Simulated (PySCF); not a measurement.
# PF3 (phosphorus trifluoride) at 6 levels

We compute a comparison of 6 runs (HF/STO-3G, B2PLYP/pcseg-1, PBE0/def2-SVP, B3LYP/6-31G*, BP86/aug-cc-pVDZ, M06-2X/pcseg-2) of PF3 (phosphorus trifluoride). Input form: a Python script.

The calculation is run with PySCF 2.14.0.

**What is known from experiment.**

These values describe the free PF₃ molecule in the gas phase, a pyramidal symmetric top, and all come from reference works. The rotational constant for the axes perpendicular to the symmetry axis (A = B) is 7819.9 MHz, compiled from rotational spectroscopy [5]. Another compilation gives 0.260847 cm⁻¹ [4], which on conversion agrees to about 0.1 MHz.

All four fundamentals appear in two compilations each. The symmetric stretch ν₁ (A₁) is put at 893.2 cm⁻¹ [2] and 892 cm⁻¹ [3], and the symmetric bend ν₂ (A₁) at 486.5 cm⁻¹ [2] and 487 cm⁻¹ [3]. The degenerate stretch ν₃ (E) is put at 858.4 cm⁻¹ [2] and 860 cm⁻¹ [1], and the degenerate bend ν₄ (E) at 345.6 cm⁻¹ [2] and 344 cm⁻¹ [1]. Within each pair the difference is below 2 cm⁻¹. Because these are observed fundamentals, harmonic wavenumbers calculated for the static molecule should lie higher, by roughly 10 cm⁻¹ for the stretches.

The dipole moment is given as 1.03 D [9] and 1.0 D [7]. For the geometry, one work gives a P–F length of 157 pm and an F–P–F angle of 97.7° [6]. Another gives a length of 1.56 Å, from gas electron diffraction or microwave work [8].

The first ionisation energy is 12.30 eV [13]. This matches the vertical energy usually reported for PF₃; the adiabatic energy is lower. The electron affinity is given as −1 eV [13], the negative sign meaning that the anion lies above the neutral molecule and a free electron.

The enthalpy of formation is less settled. The standard value for the gas is given as −958.4 kJ/mol [10], whereas other compilations have about −919 kJ/mol. A value of −944.8 kJ/mol, derived from the reaction of CaF₂ with PCl₃ [12], is 13.6 kJ/mol less negative than the first. An older value for the ideal gas, formed from the elements at 0 K, is −224.0 ± 0.9 kcal/mol [11]. Any comparison must use the same reference form of phosphorus, since red phosphorus lies below white by roughly 18 kJ/mol per mole of atoms.

Three geometric values are doubtful. A P–F length of 1.54 Å [7] is an old value and is short against the usual 1.57 Å. The accompanying F–P–F angle of 104° [7] is also old and is clearly too wide, the usual angle being about 97.8°. An angle of 96.9°, from gas electron diffraction or microwave work [8], is much closer but still slightly low, and later gas-phase work favours the larger angle.

Sources

[1] a printed reference work, on vibrational frequencies and rotational constants of small molecules
[2] a printed reference work, on vibrational frequencies of pyramidal inorganic molecules and ions
[3] a printed reference work, on rotational constants, vibrational frequencies and rotation barriers of molecules
[4] a printed reference work, on rotational constants and geometries of four-atomic molecules
[5] a printed reference work, on rotational energy levels of symmetric rotor molecules
[6] a printed reference work, on bonding and geometry of period 3 fluorides
[7] a printed reference work, on dipole moments and bond data of small molecules
[8] a printed reference work, on shapes of AB3 molecules and bond angles
[9] a printed reference work, on dielectric and dipole properties of inorganic substances
[10] a printed reference work, on standard thermodynamic properties of inorganic substances
[11] a printed reference work, on enthalpies of formation of small gas molecules
[12] a printed reference work, on thermochemistry and electrode potentials of phosphorus compounds
[13] a printed reference work, on absolute electronegativity and hardness of atoms and ligands

This is context; the session makes no direct comparison.

### Step 1. The system as given

PF3: 4 atoms, total charge 0, spin state singlet. SMILES: `FP(F)F`. The shape is that of a PBE0-D4/def2-TZVP optimisation.

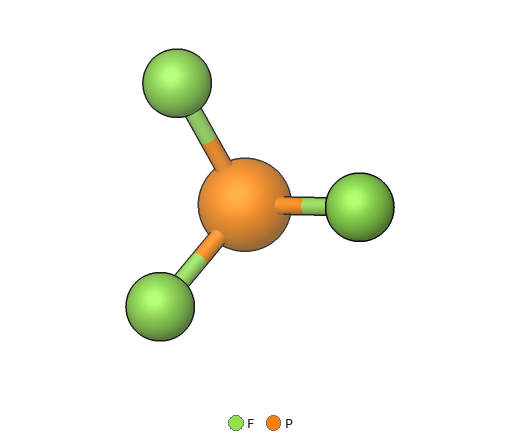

Viewed from a chosen angle; fluorine green, phosphorus orange.

### Step 2. Energy and gradient at HF/STO-3G (run 1)

Contents of job.py:

```python
# FP(F)F
from pyscf import gto, scf

mol = gto.Mole()
mol.atom = '''
F      1.576787    -1.253266     1.652565
P     -0.562194     0.594508     0.741340
F     -2.006700    -1.316194    -1.014594
F      0.992106     1.975142    -1.379500
'''
mol.basis = 'sto-3g'
mol.spin = 0
mol.unit = 'bohr'
mol.max_memory = 1860
mol.verbose = 4
mol.build()

mf = scf.RHF(mol)
mf.conv_tol = 1e-10
mf.kernel()
if not mf.converged:
    mf = mf.newton().run(mf.mo_coeff, mf.mo_occ)

etot = mf.e_tot
print('E = %.10f Eh' % etot)
grad = mf.nuc_grad_method().kernel()
mf.analyze()
```

On the command line:

```bash
$ OMP_NUM_THREADS=1 python job.py
```

The program printed:

```text
PySCF version 2.14.0

[INPUT] num. atoms = 4
[INPUT] num. electrons = 42
[INPUT] charge = 0
[INPUT] spin (= nelec alpha-beta = 2S) = 0
[INPUT] symmetry False subgroup None
[INPUT] Mole.unit = bohr
[INPUT] Symbol           X                Y                Z      unit          X                Y                Z       unit  Magmom
[INPUT]  1 F      0.834399746875  -0.663199806421   0.874499737564 AA    1.576787000000  -1.253266000000   1.652565000000 Bohr   0.0
[INPUT]  2 P     -0.297500252916   0.314600085310   0.392300233543 AA   -0.562194000000   0.594508000000   0.741340000000 Bohr   0.0
[INPUT]  3 F     -1.061899909153  -0.696499869950  -0.536900023136 AA   -2.006700000000  -1.316194000000  -1.014594000000 Bohr   0.0
[INPUT]  4 F      0.524999886017   1.045200134731  -0.729999962464 AA    0.992106000000   1.975142000000  -1.379500000000 Bohr   0.0

nuclear repulsion = 190.762099706074
number of shells = 14
number of NR pGTOs = 72
number of NR cGTOs = 24
basis = sto-3g
ecp = {}

[... 48 lines left out ...]
Total Energy =                        -631.020713946120964
[... 2 lines left out ...]
Two-electron Energy =                  442.895205574045235
[... 4 lines left out ...]
MO #1   energy= -79.112289123223   occ= 2
[... 2 lines left out ...]
MO #4   energy= -25.8746523764129  occ= 2
[... 2 lines left out ...]
MO #7   energy= -5.23770813534042  occ= 2
[... 2 lines left out ...]
MO #10  energy= -1.475469382226    occ= 2
[... 2 lines left out ...]
MO #13  energy= -0.576668563828457 occ= 2
[... 2 lines left out ...]
MO #16  energy= -0.484058358172291 occ= 2
MO #17  energy= -0.484051169092458 occ= 2
MO #18  energy= -0.46020839292186  occ= 2
MO #19  energy= -0.441220227914897 occ= 2
MO #20  energy= -0.441211207128653 occ= 2
MO #21  energy= -0.306360447032067 occ= 2
MO #22  energy= 0.435436797904198  occ= 0
MO #23  energy= 0.43545105451181   occ= 0
MO #24  energy= 0.572784932297358  occ= 0
 ** Mulliken pop on meta-lowdin orthogonal AOs  **
 ** Mulliken pop  **
pop of  0 F 1s            1.99997
pop of  0 F 2s            1.90597
pop of  0 F 2px           1.68483
pop of  0 F 2py           1.75141
pop of  0 F 2pz           1.91927
pop of  1 P 1s            1.99996
pop of  1 P 2s            1.99531
pop of  1 P 3s            1.64924
pop of  1 P 2px           1.99942
pop of  1 P 2py           1.99943
pop of  1 P 2pz           1.99946
pop of  1 P 3px           0.81415
pop of  1 P 3py           0.83209
pop of  1 P 3pz           0.92657
pop of  2 F 1s            1.99997
pop of  2 F 2s            1.90599
pop of  2 F 2px           1.84495
pop of  2 F 2py           1.73788
pop of  2 F 2pz           1.77267
pop of  3 F 1s            1.99997
pop of  3 F 2s            1.90597
pop of  3 F 2px           1.80832
pop of  3 F 2py           1.85603
pop of  3 F 2pz           1.69117
 ** Mulliken atomic charges  **
charge of    0F =     -0.26145
charge of    1P =      0.78437
charge of    2F =     -0.26146
charge of    3F =     -0.26146
Dipole moment(X, Y, Z, Debye): -0.63992,  0.67678,  0.84408
```

Wall time 2.8 s (1 thread of Intel Xeon at 2.50GHz (Skylake/Cascade Lake), shared host); peak memory 0.12 GiB.

### Step 3. A single-point energy at B2PLYP/pcseg-1 (run 2)

Contents of job.py:

```python
# FP(F)F
from pyscf import gto, dft, mp

molecule = gto.M(
    atom=[
    ('F', (0.834400, -0.663200, 0.874500)),
    ('P', (-0.297500, 0.314600, 0.392300)),
    ('F', (-1.061900, -0.696500, -0.536900)),
    ('F', (0.525000, 1.045200, -0.730000)),
],
    max_memory=1860,
    basis='pcseg-1',
    charge=0,
    verbose=3,
)

mf = dft.RKS(molecule, xc='0.53*HF + 0.47*B88, 0.73*LYP')
mf.grids.level = 5
mf.conv_tol = 1e-10
mf.kernel()
if not mf.converged:
    mf = mf.newton().run(mf.mo_coeff, mf.mo_occ)

pt = mp.MP2(mf, frozen=8).run()
e_final = mf.e_tot + 0.27 * pt.e_corr
print('PT2 part  %.8f' % (0.27 * pt.e_corr))
print('E(%s) = %.9f' % ('B2PLYP', e_final))
mf.analyze()
```

On the command line:

```bash
$ OMP_NUM_THREADS=1 python job.py
```

The program printed:

```text
converged SCF energy = -640.313154814891
E(RMP2) = -641.113923836528  E_corr = -0.800769021636584
E(SCS-RMP2) = -641.079222296593  E_corr = -0.766067481701811
PT2 part  -0.21620764
E(B2PLYP) = -640.529362451
**** MO energy ****
MO #1   energy= -78.4538053362429  occ= 2
MO #2   energy= -25.3890307846115  occ= 2
MO #3   energy= -25.3889992938529  occ= 2
MO #4   energy= -25.3889822744304  occ= 2
MO #5   energy= -7.11349195668407  occ= 2
MO #6   energy= -5.17122388130761  occ= 2
MO #7   energy= -5.17122327651386  occ= 2
MO #8   energy= -5.16485917685061  occ= 2
MO #9   energy= -1.46865742432558  occ= 2
MO #10  energy= -1.41457785599877  occ= 2
MO #11  energy= -1.41455375337464  occ= 2
MO #12  energy= -0.790457927687485 occ= 2
MO #13  energy= -0.669463920363526 occ= 2
MO #14  energy= -0.669456389517354 occ= 2
MO #15  energy= -0.639312719638228 occ= 2
MO #16  energy= -0.596371116604056 occ= 2
MO #17  energy= -0.596367498099608 occ= 2
MO #18  energy= -0.553626873444417 occ= 2
MO #19  energy= -0.5536161253348   occ= 2
MO #20  energy= -0.539906259991822 occ= 2
MO #21  energy= -0.390832724601774 occ= 2
MO #22  energy= 0.0452043983239124 occ= 0
MO #23  energy= 0.0452076534057384 occ= 0
MO #24  energy= 0.156801697635486  occ= 0
MO #25  energy= 0.272771259218114  occ= 0
MO #26  energy= 0.318146787594488  occ= 0
MO #27  energy= 0.318156345233022  occ= 0
MO #28  energy= 0.334849002572895  occ= 0
MO #29  energy= 0.652891577994783  occ= 0
MO #30  energy= 0.652898334905106  occ= 0
MO #31  energy= 0.669754820969752  occ= 0
MO #32  energy= 0.928526792176005  occ= 0
MO #33  energy= 0.928548477562492  occ= 0
MO #34  energy= 1.09380356200786   occ= 0
MO #35  energy= 1.09848507147101   occ= 0
MO #36  energy= 1.09849783678828   occ= 0
MO #37  energy= 1.19658842029378   occ= 0
MO #38  energy= 1.19659333113243   occ= 0
MO #39  energy= 1.23013835817319   occ= 0
MO #40  energy= 1.24600861411419   occ= 0
MO #41  energy= 1.36106988112091   occ= 0
MO #42  energy= 1.36107925911601   occ= 0
MO #43  energy= 1.91669889026071   occ= 0
MO #44  energy= 1.91670395773248   occ= 0
MO #45  energy= 2.21858234046086   occ= 0
MO #46  energy= 2.48201185494423   occ= 0
MO #47  energy= 2.52154759216185   occ= 0
MO #48  energy= 2.52156373362193   occ= 0
MO #49  energy= 2.52167198090364   occ= 0
MO #50  energy= 2.54008798489656   occ= 0
MO #51  energy= 2.54010419682524   occ= 0
MO #52  energy= 2.54161227003101   occ= 0
MO #53  energy= 2.54161515414816   occ= 0
MO #54  energy= 2.54381118843815   occ= 0
MO #55  energy= 2.76633100919876   occ= 0
MO #56  energy= 2.76634529700319   occ= 0
MO #57  energy= 2.78950451299544   occ= 0
MO #58  energy= 3.07919273069188   occ= 0
MO #59  energy= 3.31743782483525   occ= 0
MO #60  energy= 3.3174961376085    occ= 0
 ** Mulliken atomic charges  **
charge of    0F =     -0.45174
charge of    1P =      1.35525
charge of    2F =     -0.45176
charge of    3F =     -0.45175
Dipole moment(X, Y, Z, Debye): -0.71300,  0.75434,  0.94079
```

Wall time 17 s (1 thread of Intel Xeon at 2.50GHz (Skylake/Cascade Lake), shared host); peak memory 0.32 GiB.

Runs 3 to 4 aren't shown in full; the table further down has their settings and results.

### Step 4. Energy and forces at BP86/aug-cc-pVDZ (run 5)

Contents of job.py:

```python
import pyscf.grad
from pyscf import gto, dft

system = gto.M(
    atom='''
F      1.576787    -1.253266     1.652565
P     -0.562194     0.594508     0.741340
F     -2.006700    -1.316194    -1.014594
F      0.992106     1.975142    -1.379500
''',
    basis='aug-cc-pvdz',
    verbose=4,
    unit='bohr',
    max_memory=1860,
)

mf = dft.RKS(system, xc='bp86')
mf.conv_tol = 1e-10
mf.grids.level = 5
mf.kernel()
if not mf.converged:
    mf = mf.newton().run(mf.mo_coeff, mf.mo_occ)

etot = mf.e_tot
print('E(%s) = %.9f' % ('BP86', etot))
grad = mf.Gradients().kernel()
mf.analyze()
```

On the command line:

```bash
$ OMP_NUM_THREADS=1 python job.py
```

The program printed:

```text
PySCF version 2.14.0

[INPUT] num. atoms = 4
[INPUT] num. electrons = 42
[INPUT] charge = 0
[INPUT] spin (= nelec alpha-beta = 2S) = 0
[INPUT] symmetry False subgroup None
[INPUT] Mole.unit = bohr
[INPUT] Symbol           X                Y                Z      unit          X                Y                Z       unit  Magmom
[INPUT]  1 F      0.834399746875  -0.663199806421   0.874499737564 AA    1.576787000000  -1.253266000000   1.652565000000 Bohr   0.0
[INPUT]  2 P     -0.297500252916   0.314600085310   0.392300233543 AA   -0.562194000000   0.594508000000   0.741340000000 Bohr   0.0
[INPUT]  3 F     -1.061899909153  -0.696499869950  -0.536900023136 AA   -2.006700000000  -1.316194000000  -1.014594000000 Bohr   0.0
[INPUT]  4 F      0.524999886017   1.045200134731  -0.729999962464 AA    0.992106000000   1.975142000000  -1.379500000000 Bohr   0.0

nuclear repulsion = 190.762099706074
number of shells = 32
number of NR pGTOs = 155
number of NR cGTOs = 96
basis = aug-cc-pvdz
ecp = {}

[... 70 lines left out ...]
One-electron Energy =                -1268.311328516778758
[... 10 lines left out ...]
MO #6   energy= -4.69690852437442  occ= 2
[... 8 lines left out ...]
MO #15  energy= -0.478012531138917 occ= 2
[... 8 lines left out ...]
MO #24  energy= 0.0172876372570663 occ= 0
[... 8 lines left out ...]
MO #33  energy= 0.171995646430814  occ= 0
[... 8 lines left out ...]
MO #42  energy= 0.338879391069361  occ= 0
[... 8 lines left out ...]
MO #51  energy= 0.676718473426614  occ= 0
[... 8 lines left out ...]
MO #60  energy= 1.11728869443088   occ= 0
[... 8 lines left out ...]
MO #69  energy= 1.3933237163761    occ= 0
[... 8 lines left out ...]
MO #78  energy= 1.90097568201974   occ= 0
[... 8 lines left out ...]
MO #87  energy= 4.32198130956599   occ= 0
[... 8 lines left out ...]
MO #96  energy= 4.5756508552767    occ= 0
[... 64 lines left out ...]
pop of  2 F 4pz           0.00194
pop of  2 F 3dxy          0.00282
pop of  2 F 3dyz          0.00343
pop of  2 F 3dz^2         0.00232
pop of  2 F 3dxz          0.00251
pop of  2 F 3dx2-y2       0.00223
pop of  2 F 4dxy          0.00136
pop of  2 F 4dyz          0.00170
pop of  2 F 4dz^2         0.00121
pop of  2 F 4dxz          0.00126
pop of  2 F 4dx2-y2       0.00121
pop of  3 F 1s            1.99997
pop of  3 F 2s            1.86453
pop of  3 F 3s            0.00406
pop of  3 F 4s            0.00273
pop of  3 F 2px           1.84627
pop of  3 F 2py           1.87993
pop of  3 F 2pz           1.79545
pop of  3 F 3px           0.00196
pop of  3 F 3py           0.00255
pop of  3 F 3pz           0.00168
pop of  3 F 4px           0.00190
pop of  3 F 4py           0.00168
pop of  3 F 4pz           0.00196
pop of  3 F 3dxy          0.00203
pop of  3 F 3dyz          0.00315
pop of  3 F 3dz^2         0.00297
pop of  3 F 3dxz          0.00347
pop of  3 F 3dx2-y2       0.00169
pop of  3 F 4dxy          0.00101
pop of  3 F 4dyz          0.00153
pop of  3 F 4dz^2         0.00153
pop of  3 F 4dxz          0.00172
pop of  3 F 4dx2-y2       0.00094
 ** Mulliken atomic charges  **
charge of    0F =     -0.42473
charge of    1P =      1.27421
charge of    2F =     -0.42475
charge of    3F =     -0.42473
Dipole moment(X, Y, Z, Debye): -0.46167,  0.48857,  0.60934
```

Wall time 43 s (1 thread of Intel Xeon at 2.50GHz (Skylake/Cascade Lake), shared host); peak memory 0.94 GiB.

### Step 5. Energy and forces at M06-2X/pcseg-2 (run 6)

Contents of calc.py:

```python
import pyscf.grad
from pyscf import gto, dft

mol = gto.M(
    atom='''
F    0.834400  -0.663200   0.874500
P   -0.297500   0.314600   0.392300
F   -1.061900  -0.696500  -0.536900
F    0.525000   1.045200  -0.730000
''',
    charge=0,
    basis='pcseg-2',
    max_memory=1860,
    verbose=4,
)

myscf = dft.RKS(mol, xc='m06-2x')
myscf.grids.level = 5
myscf.conv_tol = 1e-10
myscf.kernel()
if not myscf.converged:
    myscf = myscf.newton().run(myscf.mo_coeff, myscf.mo_occ)

etot = myscf.e_tot
print('E = %.10f Eh' % etot)
grad = myscf.Gradients().kernel()
dip = myscf.dip_moment()
pop, q = myscf.mulliken_pop()
```

On the command line:

```bash
$ OMP_NUM_THREADS=1 python calc.py
```

The program printed:

```text
PySCF version 2.14.0

[INPUT] num. atoms = 4
[INPUT] num. electrons = 42
[INPUT] charge = 0
[INPUT] spin (= nelec alpha-beta = 2S) = 0
[INPUT] symmetry False subgroup None
[INPUT] Mole.unit = angstrom
[INPUT] Symbol           X                Y                Z      unit          X                Y                Z       unit  Magmom
[INPUT]  1 F      0.834400000000  -0.663200000000   0.874500000000 AA    1.576787478337  -1.253266365812   1.652565495932 Bohr   0.0
[INPUT]  2 P     -0.297500000000   0.314600000000   0.392300000000 AA   -0.562193522058   0.594507838788   0.741339558667 Bohr   0.0
[INPUT]  3 F     -1.061900000000  -0.696500000000  -0.536900000000 AA   -2.006700171676  -1.316194245760  -1.014593956279 Bohr   0.0
[INPUT]  4 F      0.525000000000   1.045200000000  -0.730000000000 AA    0.992106215397   1.975141745395  -1.379500070932 Bohr   0.0

nuclear repulsion = 190.762092590798
number of shells = 16
number of NR pGTOs = 203
number of NR cGTOs = 124
basis = pcseg-2
ecp = {}

[... 54 lines left out ...]
converged SCF energy = -641.024721810276
[... 12 lines left out ...]
Dipole moment(X, Y, Z, Debye): -0.63369,  0.67052,  0.83620
[... 90 lines left out ...]
pop of  2 F 4f-1          0.00019
pop of  2 F 4f+0          0.00013
pop of  2 F 4f+1          0.00012
pop of  2 F 4f+2          0.00020
pop of  2 F 4f+3          0.00015
pop of  3 F 1s            1.99877
pop of  3 F 2s            0.64752
pop of  3 F 3s            0.92357
pop of  3 F 4s            0.35403
pop of  3 F 2px           0.78957
pop of  3 F 2py           0.80258
pop of  3 F 2pz           0.76749
pop of  3 F 3px           0.76413
pop of  3 F 3py           0.77510
pop of  3 F 3pz           0.74467
pop of  3 F 4px           0.25773
pop of  3 F 4py           0.26613
pop of  3 F 4pz           0.22369
pop of  3 F 3dxy          0.00015
pop of  3 F 3dyz          0.00024
pop of  3 F 3dz^2         0.00018
pop of  3 F 3dxz          0.00028
pop of  3 F 3dx2-y2       0.00009
pop of  3 F 4dxy          0.00207
pop of  3 F 4dyz          0.00323
pop of  3 F 4dz^2         0.00293
pop of  3 F 4dxz          0.00330
pop of  3 F 4dx2-y2       0.00169
pop of  3 F 4f-3          0.00008
pop of  3 F 4f-2          0.00033
pop of  3 F 4f-1          0.00020
pop of  3 F 4f+0          0.00016
pop of  3 F 4f+1          0.00022
pop of  3 F 4f+2          0.00021
pop of  3 F 4f+3          0.00009
 ** Mulliken atomic charges  **
charge of    0F =     -0.33045
charge of    1P =      0.99137
charge of    2F =     -0.33048
charge of    3F =     -0.33045
```

Run time: 2 min. Hardware: 1 thread of Intel Xeon at 2.50GHz (Skylake/Cascade Lake), shared host; peak memory 1.3 GiB.

### Step 6. Overview of the runs

```tsv
run	level	task	frozen core orbitals	energy (Eh)	dipole moment (D)	HOMO energy (eV)	LUMO energy (eV)	wall time
1	HF/STO-3G	gradient	–	-631.020714	1.26	-8.34	11.85	2.8 s
2	B2PLYP/pcseg-1	energy	8	-640.529362	1.40	-10.64	1.23	17 s
3	PBE0/def2-SVP	gradient	–	-640.206535	1.10	-9.06	0.35	19 s
4	B3LYP/6-31G* (Cartesian functions)	gradient	–	-640.955200	0.98	-8.63	0.11	29 s
5	BP86/aug-cc-pVDZ	gradient	–	-641.033808	0.91	-7.97	-1.31	43 s
6	M06-2X/pcseg-2	gradient	–	-641.024722	1.25	-10.60	0.62	2 min
```

### Step 7. What came out

```
                       quantity          value
            run 6: total energy  -641.02472 Eh
           run 6: dipole moment         1.25 D
             run 6: HOMO energy      -10.60 eV
             run 6: LUMO energy        0.62 eV
           run 6: HOMO–LUMO gap       11.21 eV
run 6: largest force on an atom     0.194 eV/Å
```

What this shows: The dipole moment (its size) runs from 0.91 D (BP86/aug-cc-pVDZ) to 1.40 D (B2PLYP/pcseg-1). The two ends differ in method and basis. A double hybrid's value is that of its SCF part. The HOMO–LUMO gap runs from 6.66 eV (BP86/aug-cc-pVDZ) to 20.19 eV (HF/STO-3G). Totals of different functionals can't be ranked against each other. In run 1 the basis is minimal, so the values are rough. All runs together took 3.8 min, the longest 2 min.
